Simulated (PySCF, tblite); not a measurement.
# CH₃I: fragmentation of the cation, part 2 of 4

tblite 0.8.0 and PySCF 2.14.0. Atoms count from 0. The steps go on from the part before.

## 10. Single point (CH3I): wB97X-D3(BJ)/def2-TZVP

Geometry: PBE0-D3(BJ)/def2-SVP.

The job: settings as JSON, then the geometry in Å.

```
{"job": {"kind": "sp", "xc": "wB97X", "basis": "def2-TZVP", "d3": "d3bj", "grid": 2}, "charge": 0, "multiplicity": 1}
C     -0.222269    -0.004106    -0.010908
I      1.917780     0.046783     0.027000
H     -0.528381    -0.809265    -0.687366
H     -0.573569    -0.194530     1.008865
H     -0.576659     0.967161    -0.372369
```

Standard output:

```text
coarse grid: 20624 points
cycle   1  E = -336.1494854160  dE = -4.082e+01  |g| = 3.136e+00  |ddm| = 1.906e+01
cycle   2  E = -336.8020402382  dE = -6.526e-01  |g| = 2.656e+00  |ddm| = 7.067e+00
cycle   3  E = -337.7349433210  dE = -9.329e-01  |g| = 2.250e-01  |ddm| = 2.516e+00
cycle   4  E = -337.7402838814  dE = -5.341e-03  |g| = 1.823e-01  |ddm| = 2.646e-01
cycle   5  E = -337.7464460260  dE = -6.162e-03  |g| = 1.441e-02  |ddm| = 1.126e-01
cycle   6  E = -337.7465328923  dE = -8.687e-05  |g| = 6.073e-03  |ddm| = 2.912e-02
cycle   7  E = -337.7465513023  dE = -1.841e-05  |g| = 1.050e-03  |ddm| = 1.397e-02
cycle   8  E = -337.7465522293  dE = -9.270e-07  |g| = 2.256e-04  |ddm| = 2.794e-03
final grid: 41368 points
cycle   9  E = -337.7465528954  dE = -1.753e-08  |g| = 1.799e-04  |ddm| = 5.272e-04
cycle  10  E = -337.7465528979  dE = -2.500e-09  |g| = 1.811e-04  |ddm| = 2.631e-04
cycle  11  E = -337.7465529036  dE = -5.639e-09  |g| = 1.552e-05  |ddm| = 1.114e-04
converged SCF energy = -337.7465529036
```

It took 1.3 s on 1 thread of Intel Xeon 6975P-C, shared host.

## 11. Single point (CH₃I+ (doublet)): wB97X-D3(BJ)/def2-TZVP

Geometry: PBE0-D3(BJ)/def2-SVP, that of another charge or spin state.

The job: settings as JSON, then the geometry in Å.

```
{"job": {"kind": "sp", "xc": "wB97X", "basis": "def2-TZVP", "d3": "d3bj", "grid": 2}, "charge": 1, "multiplicity": 2}
C     -0.222269    -0.004106    -0.010908
I      1.917780     0.046783     0.027000
H     -0.528381    -0.809265    -0.687366
H     -0.573569    -0.194530     1.008865
H     -0.576659     0.967161    -0.372369
```

Standard output:

```text
final grid: 41368 points
cycle   1  E = -337.3808640687  dE = -3.050e-02  |g| = 1.251e-01  |ddm| = 5.737e-01
cycle   2  E = -337.3842886316  dE = -3.425e-03  |g| = 8.045e-02  |ddm| = 2.685e-01
cycle   3  E = -337.3860426211  dE = -1.754e-03  |g| = 8.075e-03  |ddm| = 8.347e-02
cycle   4  E = -337.3860905449  dE = -4.792e-05  |g| = 4.027e-03  |ddm| = 9.615e-03
cycle   5  E = -337.3861084111  dE = -1.787e-05  |g| = 1.470e-03  |ddm| = 6.348e-03
cycle   6  E = -337.3861124526  dE = -4.042e-06  |g| = 5.766e-04  |ddm| = 2.892e-03
cycle   7  E = -337.3861133178  dE = -8.652e-07  |g| = 2.175e-04  |ddm| = 1.344e-03
cycle   8  E = -337.3861134502  dE = -1.324e-07  |g| = 6.263e-05  |ddm| = 7.168e-04
cycle   9  E = -337.3861134623  dE = -1.208e-08  |g| = 2.907e-05  |ddm| = 2.056e-04
cycle  10  E = -337.3861134657  dE = -3.349e-09  |g| = 9.324e-06  |ddm| = 1.336e-04
converged SCF energy = -337.3861134657
```

It took 2 s on 1 thread of Intel Xeon 6975P-C, shared host.

## 12. Single point (CH₃I): wB97X-D3(BJ)/def2-TZVP

Geometry: PBE0-D3(BJ)/def2-SVP, that of another charge or spin state.

The job: settings as JSON, then the geometry in Å.

```
{"job": {"kind": "sp", "xc": "wB97X", "basis": "def2-TZVP", "d3": "d3bj", "grid": 2}, "charge": 0, "multiplicity": 1}
C      0.246125     0.033790    -0.010508
I     -1.878608    -0.094524    -0.079268
H      0.506173     0.413733     0.987698
H      0.586435    -1.010554    -0.125173
H      0.571177     0.671284    -0.840874
```

Standard output:

```text
coarse grid: 20624 points
cycle   1  E = -336.1434919635  dE = -4.081e+01  |g| = 3.142e+00  |ddm| = 1.907e+01
cycle   2  E = -336.7971018653  dE = -6.536e-01  |g| = 2.662e+00  |ddm| = 7.078e+00
cycle   3  E = -337.7343957524  dE = -9.373e-01  |g| = 2.228e-01  |ddm| = 2.512e+00
cycle   4  E = -337.7396329436  dE = -5.237e-03  |g| = 1.810e-01  |ddm| = 2.632e-01
cycle   5  E = -337.7457187584  dE = -6.086e-03  |g| = 1.441e-02  |ddm| = 1.119e-01
cycle   6  E = -337.7458047778  dE = -8.602e-05  |g| = 6.099e-03  |ddm| = 2.904e-02
cycle   7  E = -337.7458231104  dE = -1.833e-05  |g| = 1.047e-03  |ddm| = 1.399e-02
cycle   8  E = -337.7458240429  dE = -9.325e-07  |g| = 2.180e-04  |ddm| = 2.813e-03
final grid: 41368 points
cycle   9  E = -337.7458290988  dE = -1.846e-08  |g| = 1.649e-04  |ddm| = 5.178e-04
cycle  10  E = -337.7458291015  dE = -2.755e-09  |g| = 1.641e-04  |ddm| = 2.496e-04
cycle  11  E = -337.7458291063  dE = -4.776e-09  |g| = 1.616e-05  |ddm| = 1.043e-04
converged SCF energy = -337.7458291063
```

Run time: 1.3 s. Hardware: 1 thread of Intel Xeon 6975P-C, shared host.

## 13. Single point (CH3I+ (doublet), C[I+]): wB97X-D3(BJ)/def2-TZVP

Geometry: PBE0-D3(BJ)/def2-SVP.

The job: settings as JSON, then the geometry in Å.

```
{"job": {"kind": "sp", "xc": "wB97X", "basis": "def2-TZVP", "d3": "d3bj", "grid": 2}, "charge": 1, "multiplicity": 2}
C      0.246125     0.033790    -0.010508
I     -1.878608    -0.094524    -0.079268
H      0.506173     0.413733     0.987698
H      0.586435    -1.010554    -0.125173
H      0.571177     0.671284    -0.840874
```

Standard output:

```text
final grid: 41368 points
cycle   1  E = -337.3816137739  dE = -3.024e-02  |g| = 1.250e-01  |ddm| = 5.723e-01
cycle   2  E = -337.3850198680  dE = -3.406e-03  |g| = 8.065e-02  |ddm| = 2.684e-01
cycle   3  E = -337.3867890363  dE = -1.769e-03  |g| = 8.124e-03  |ddm| = 8.368e-02
cycle   4  E = -337.3868375656  dE = -4.853e-05  |g| = 4.043e-03  |ddm| = 9.665e-03
cycle   5  E = -337.3868557179  dE = -1.815e-05  |g| = 1.485e-03  |ddm| = 6.407e-03
cycle   6  E = -337.3868598989  dE = -4.181e-06  |g| = 5.839e-04  |ddm| = 2.946e-03
cycle   7  E = -337.3868607947  dE = -8.958e-07  |g| = 2.191e-04  |ddm| = 1.365e-03
cycle   8  E = -337.3868609277  dE = -1.330e-07  |g| = 6.020e-05  |ddm| = 7.201e-04
cycle   9  E = -337.3868609387  dE = -1.094e-08  |g| = 2.807e-05  |ddm| = 1.943e-04
cycle  10  E = -337.3868609418  dE = -3.145e-09  |g| = 9.529e-06  |ddm| = 1.277e-04
converged SCF energy = -337.3868609418
```

Run time: 2 s. Hardware: 1 thread of Intel Xeon 6975P-C, shared host.

## 14. Single point (I radical): wB97X-D3(BJ)/def2-TZVP

Geometry: atom.

The job: settings as JSON, then the geometry in Å.

```
{"job": {"kind": "sp", "xc": "wB97X", "basis": "def2-TZVP", "d3": "d3bj", "grid": 2}, "charge": 0, "multiplicity": 2}
I      0.000000     0.000000     0.000000
```

Standard output:

```text
coarse grid: 8032 points
cycle   1  E = -296.7039893317  dE = -4.133e+01  |g| = 1.971e+00  |ddm| = 1.301e+01
cycle   2  E = -297.4037583147  dE = -6.998e-01  |g| = 1.363e+00  |ddm| = 4.332e+00
cycle   3  E = -297.7649432250  dE = -3.612e-01  |g| = 3.329e-02  |ddm| = 1.197e+00
cycle   4  E = -297.7653068890  dE = -3.637e-04  |g| = 2.932e-03  |ddm| = 4.366e-02
cycle   5  E = -297.7653146211  dE = -7.732e-06  |g| = 5.477e-04  |ddm| = 1.037e-02
final grid: 14048 points
cycle   6  E = -297.7653172997  dE = -2.055e-07  |g| = 2.518e-04  |ddm| = 1.496e-03
cycle   7  E = -297.7653173249  dE = -2.522e-08  |g| = 1.288e-04  |ddm| = 4.131e-04
cycle   8  E = -297.7653173294  dE = -4.550e-09  |g| = 2.422e-05  |ddm| = 1.678e-04
converged SCF energy = -297.7653173294
```

Wall time 0.33 s (1 thread of Intel Xeon 6975P-C, shared host).

## 15. Optimising the geometry with GFN2-xTB

This step treats CH₂I+, `C=[I+]`.

The job: settings as JSON, then the geometry in Å.

```
{"job": {"kind": "relax", "xc": "GFN2-xTB", "basis": "xTB"}, "charge": 1, "multiplicity": 1}
C     -0.206000    -0.010200    -0.016200
I      1.907100     0.055400     0.004000
H     -0.556100    -0.202100     1.012100
H     -0.579200     0.981800    -0.393000
```

Standard output:

```text
step      E/eV     max force
  0    -172.79693    4.178
  1    -173.11251    3.154
  2    -173.43372    3.418
  3    -173.58190    1.040
  4    -173.66013    0.332
  5    -173.66765    0.068
  6    -173.66789    0.028
  7    -173.66792    0.016
  8    -173.66793    0.006
```

Along the way:

```
step  energy from step 0 (eV)  largest force (eV/Å)
   0                   0.0000                4.1783
   1                  -0.3156                3.1538
   2                  -0.6368                3.4182
   3                  -0.7850                1.0400
   4                  -0.8632                0.3323
   5                  -0.8707                0.0683
   6                  -0.8710                0.0280
   7                  -0.8710                0.0162
   8                  -0.8710                0.0062
```

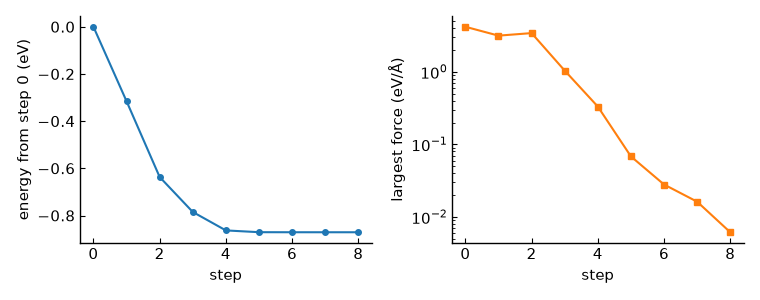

Energy and force, step by step.

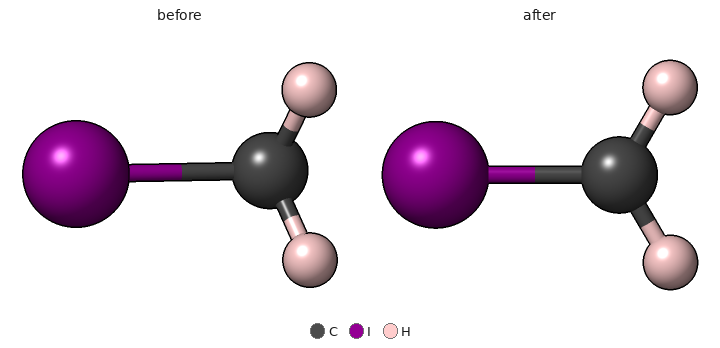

The geometry before (left) and after (right).

Distances of close pairs at the start and the end, largest changes first:

```
 bond  before (Å)  after (Å)  change (Å)
C0–I1       2.114      1.978      -0.136
C0–H3       1.125      1.092      -0.032
C0–H2       1.103      1.092      -0.011
```

The end geometry stands in the next job.

## 16. Harmonic vibrations with GFN2-xTB

The job: settings as JSON, then the geometry in Å.

```
{"job": {"kind": "ir", "xc": "GFN2-xTB", "basis": "xTB"}, "charge": 1, "multiplicity": 1}
C     -0.075685     0.232449     0.176052
I      1.875665    -0.002361    -0.044714
H     -0.607125    -0.308699     0.962109
H     -0.627103     0.903464    -0.486568
```

Standard output:

```text
mode    cm-1     km/mol
  1     799.6      0.04
  2     843.5      6.79
  3     875.0     28.48
  4    1257.8      4.51
  5    2913.7     82.47
  6    2963.4    101.05
ZPE 57.738  H(298)-E 68.226  G(298)-E -6.740 kJ/mol  S 251.44 J/(mol K)
```

The strongest bands and the atoms that carry them (share of the mass-weighted mode):

```
cm⁻¹  km/mol                      atoms
 844     6.8  H2 44 %, H3 43 %, C0 13 %
 875    28.5  H3 39 %, H2 39 %, C0 21 %
1258     4.5  H2 44 %, H3 44 %, C0 12 %
2914    82.5           H3 49 %, H2 47 %
2963   101.0  H2 46 %, H3 43 %, C0 11 %
```

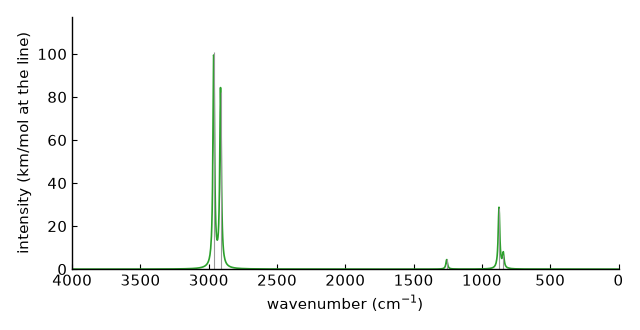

The infrared spectrum from these modes, unscaled. Lines are broadened to a width of 14 cm⁻¹ (Lorentzian).

## 17. Optimising the geometry at PBE0-D3(BJ)/def2-SVP

This step treats CH2I+, `C=[I+]`.

The job: settings as JSON, then the geometry in Å.

```
{"job": {"xc": "PBE0", "basis": "def2-SVP", "d3": "d3bj", "grid": 1, "kind": "geom"}, "charge": 1, "multiplicity": 1}
C     -0.075685     0.232449     0.176052
I      1.875665    -0.002361    -0.044714
H     -0.607125    -0.308699     0.962109
H     -0.627103     0.903464    -0.486568
```

Standard output:

```text
step   0  E = -336.56093840  max force = 0.020885
step   1  E = -336.56139013  max force = 0.005651
step   2  E = -336.56161517  max force = 0.001805
step   3  E = -336.56164141  max force = 0.000691
step   4  E = -336.56164595  max force = 0.000341
optimisation converged
```

Wall time 3.9 s (1 thread of Intel Xeon 6975P-C, shared host).

Step by step:

```
step  energy from step 0 (eV)  largest force component (eV/Å)
   0                   0.0000                          1.0740
   1                  -0.0123                          0.2906
   2                  -0.0184                          0.0928
   3                  -0.0191                          0.0355
   4                  -0.0193                          0.0175
```

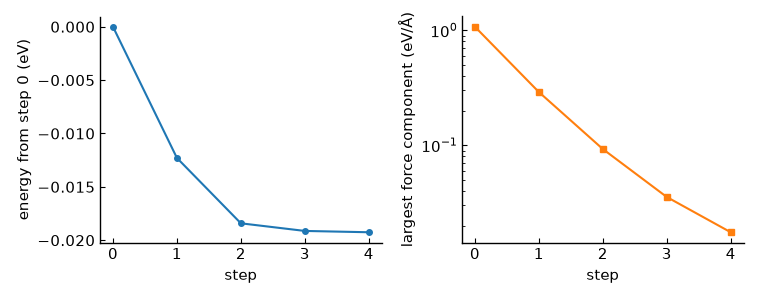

Energy and largest force along the relaxation.

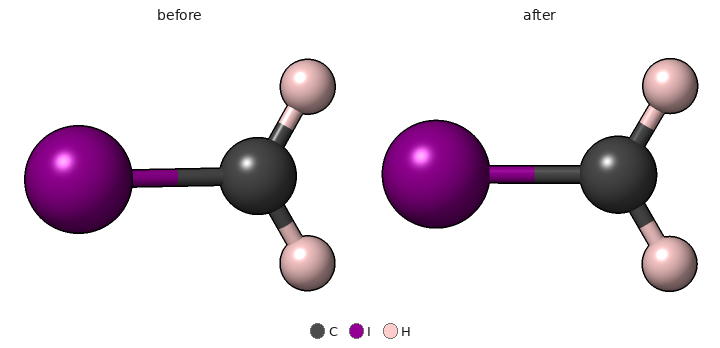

The geometry before (left) and after (right).

Close pairs (by a distance rule), those that changed most:

```
 bond  before (Å)  after (Å)  change (Å)
C0–I1       1.978      1.942      -0.036
C0–H3       1.092      1.100      +0.007
C0–H2       1.092      1.100      +0.007
```

The end geometry stands in the next job.

```
                         at the end point                value
  point group (found at 0.08 Å tolerance)                  C2v
rotational constants (GHz, main isotopes)  276.9, 9.700, 9.372
```

## 18. Harmonic vibrations (CH₂I+): PBE0-D3(BJ)/def2-SVP

The job: settings as JSON, then the geometry in Å.

```
{"job": {"xc": "PBE0", "basis": "def2-SVP", "d3": "d3bj", "grid": 2, "kind": "hessian"}, "charge": 1, "multiplicity": 1}
C     -0.048135     0.273104     0.211744
I      1.702835    -0.358016    -0.342980
H     -0.536557    -0.155856     1.098863
H     -0.552535     1.065458    -0.360603
```

Standard output:

```text
coarse grid: 18152 points
cycle   1  E = -334.7884542698  dE = -2.904e+01  |g| = 2.997e+00  |ddm| = 8.263e+00
cycle   2  E = -331.3067355707  dE =  3.482e+00  |g| = 3.530e+00  |ddm| = 1.087e+01
cycle   3  E = -335.8801492091  dE = -4.573e+00  |g| = 1.258e+00  |ddm| = 9.327e+00
cycle   4  E = -336.3667514790  dE = -4.866e-01  |g| = 7.980e-01  |ddm| = 2.221e+00
cycle   5  E = -336.5511987153  dE = -1.844e-01  |g| = 1.624e-01  |ddm| = 6.461e-01
cycle   6  E = -336.5614140233  dE = -1.022e-02  |g| = 2.621e-02  |ddm| = 2.393e-01
cycle   7  E = -336.5616088978  dE = -1.949e-04  |g| = 1.029e-02  |ddm| = 4.569e-02
cycle   8  E = -336.5616441743  dE = -3.528e-05  |g| = 2.414e-03  |ddm| = 1.056e-02
cycle   9  E = -336.5616457174  dE = -1.543e-06  |g| = 8.145e-04  |ddm| = 1.933e-03
final grid: 36000 points
cycle  10  E = -336.5616340912  dE =  1.078e-06  |g| = 1.972e-03  |ddm| = 3.097e-03
cycle  11  E = -336.5616275361  dE =  6.555e-06  |g| = 4.874e-03  |ddm| = 7.244e-03
cycle  12  E = -336.5616354008  dE = -7.865e-06  |g| = 4.033e-05  |ddm| = 5.073e-03
cycle  13  E = -336.5616354013  dE = -5.354e-10  |g| = 6.750e-06  |ddm| = 6.251e-05
cycle  14  E = -336.5616354013  dE = -1.620e-11  |g| = 1.124e-06  |ddm| = 8.064e-06
converged SCF energy = -336.5616354013

mode    cm-1
  1     775.1
  2     884.5
  3    1006.2
  4    1397.1
  5    3129.3
  6    3279.6
ZPE 62.636  H(298)-E 73.041  G(298)-E -1.757 kJ/mol  S 250.88 J/(mol K)
```

Wall time 9.1 s (1 thread of Intel Xeon 6975P-C, shared host); peak memory 0.68 GiB.

Zero-point energy 62.64 kJ/mol (xTB gave 57.74).

## 19. Single point (CH₂I+): wB97X-D3(BJ)/def2-TZVP

Geometry: PBE0-D3(BJ)/def2-SVP.

The job: settings as JSON, then the geometry in Å.

```
{"job": {"kind": "sp", "xc": "wB97X", "basis": "def2-TZVP", "d3": "d3bj", "grid": 2}, "charge": 1, "multiplicity": 1}
C     -0.048135     0.273104     0.211744
I      1.702835    -0.358016    -0.342980
H     -0.536557    -0.155856     1.098863
H     -0.552535     1.065458    -0.360603
```

Standard output:

```text
coarse grid: 18152 points
cycle   1  E = -335.0804220729  dE = -4.031e+01  |g| = 3.171e+00  |ddm| = 1.911e+01
cycle   2  E = -334.4088295889  dE =  6.716e-01  |g| = 3.499e+00  |ddm| = 7.251e+00
cycle   3  E = -336.5803943282  dE = -2.172e+00  |g| = 8.004e-01  |ddm| = 3.486e+00
cycle   4  E = -336.7323253109  dE = -1.519e-01  |g| = 3.660e-01  |ddm| = 8.384e-01
cycle   5  E = -336.7582696917  dE = -2.594e-02  |g| = 7.583e-02  |ddm| = 2.459e-01
cycle   6  E = -336.7597199115  dE = -1.450e-03  |g| = 1.466e-02  |ddm| = 6.079e-02
cycle   7  E = -336.7598135141  dE = -9.360e-05  |g| = 2.761e-03  |ddm| = 2.720e-02
cycle   8  E = -336.7598174517  dE = -3.938e-06  |g| = 9.387e-04  |ddm| = 4.483e-03
final grid: 36000 points
cycle   9  E = -336.7598115052  dE = -2.399e-07  |g| = 9.524e-04  |ddm| = 1.773e-03
cycle  10  E = -336.7598114473  dE =  5.793e-08  |g| = 1.268e-03  |ddm| = 1.600e-03
cycle  11  E = -336.7598117843  dE = -3.370e-07  |g| = 1.035e-04  |ddm| = 8.693e-04
cycle  12  E = -336.7598117993  dE = -1.497e-08  |g| = 3.247e-05  |ddm| = 3.463e-04
cycle  13  E = -336.7598118003  dE = -9.866e-10  |g| = 1.135e-05  |ddm| = 8.763e-05
converged SCF energy = -336.7598118003
```

Wall time 1.2 s (1 thread of Intel Xeon 6975P-C, shared host).

## 20. Geometry optimisation with GFN2-xTB

This step treats CHI+ (doublet), labelled `[CH]=[I+]` (the label fixes atoms and charge, not where charge and spin sit).

The job: settings as JSON, then the geometry in Å.

```
{"job": {"kind": "relax", "xc": "GFN2-xTB", "basis": "xTB"}, "charge": 1, "multiplicity": 2}
C     -0.206000    -0.010200    -0.016200
I      1.907100     0.055400     0.004000
H     -0.559200     0.959500    -0.369200
```

Standard output:

```text
step      E/eV     max force
  0    -156.47477    4.239
  1    -156.82579    2.618
  2    -156.84751    4.024
  3    -156.97466    0.903
  4    -157.00020    0.710
  5    -157.08649    0.941
  6    -157.11113    0.447
  7    -157.11462    0.047
  8    -157.11464    0.001
```

Step by step:

```
step  energy from step 0 (eV)  largest force (eV/Å)
   0                   0.0000                4.2389
   1                  -0.3510                2.6180
   2                  -0.3727                4.0241
   3                  -0.4999                0.9030
   4                  -0.5254                0.7103
   5                  -0.6117                0.9410
   6                  -0.6364                0.4471
   7                  -0.6398                0.0471
   8                  -0.6399                0.0014
```

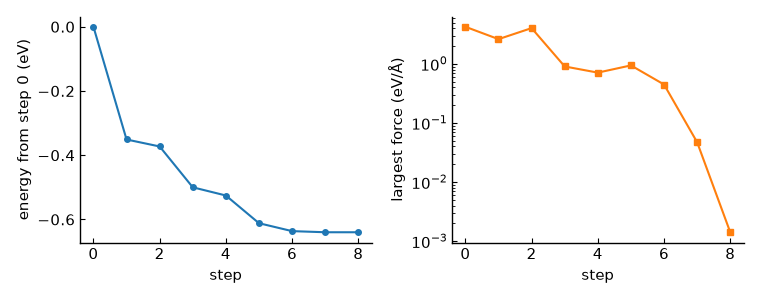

Energy and force, step by step.

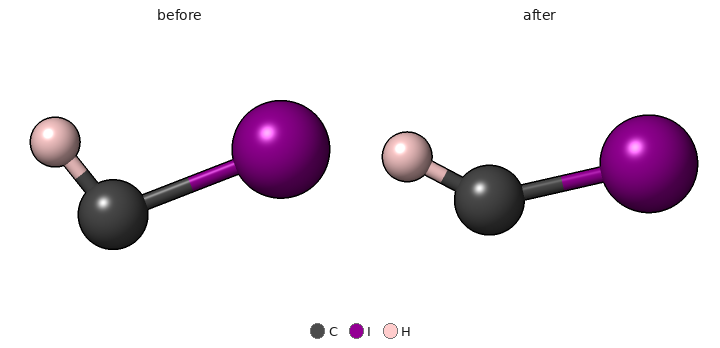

The geometry before (left) and after (right).

Distances of close pairs at the start and the end, largest changes first:

```
 bond  before (Å)  after (Å)  change (Å)
C0–I1       2.114      1.921      -0.193
C0–H2       1.091      1.092      +0.001
```

The final coordinates are the input of the step that follows.

## 21. Vibrational analysis with GFN2-xTB

The job: settings as JSON, then the geometry in Å.

```
{"job": {"kind": "ir", "xc": "GFN2-xTB", "basis": "xTB"}, "charge": 1, "multiplicity": 2}
C     -0.009056     0.152374    -0.070090
I      1.897283    -0.053558     0.042638
H     -0.746413     0.905946    -0.353931
```

Standard output:

```text
mode    cm-1     km/mol
  1     597.2     81.40
  2     933.2      2.54
  3    2880.3    211.44
ZPE 26.382  H(298)-E 36.847  G(298)-E -39.414 kJ/mol  S 255.78 J/(mol K)
```

Which atoms move in the most intense modes:

```
cm⁻¹  km/mol             atoms
 597    81.4  H2 87 %, C0 13 %
 933     2.5           C0 86 %
2880   211.4           H2 91 %
```

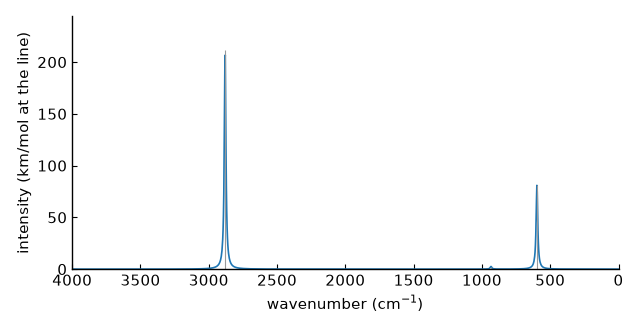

The infrared spectrum from these modes, unscaled. Lines are broadened to a width of 14 cm⁻¹ (Lorentzian).

(Part 2 of 4 ends here.)
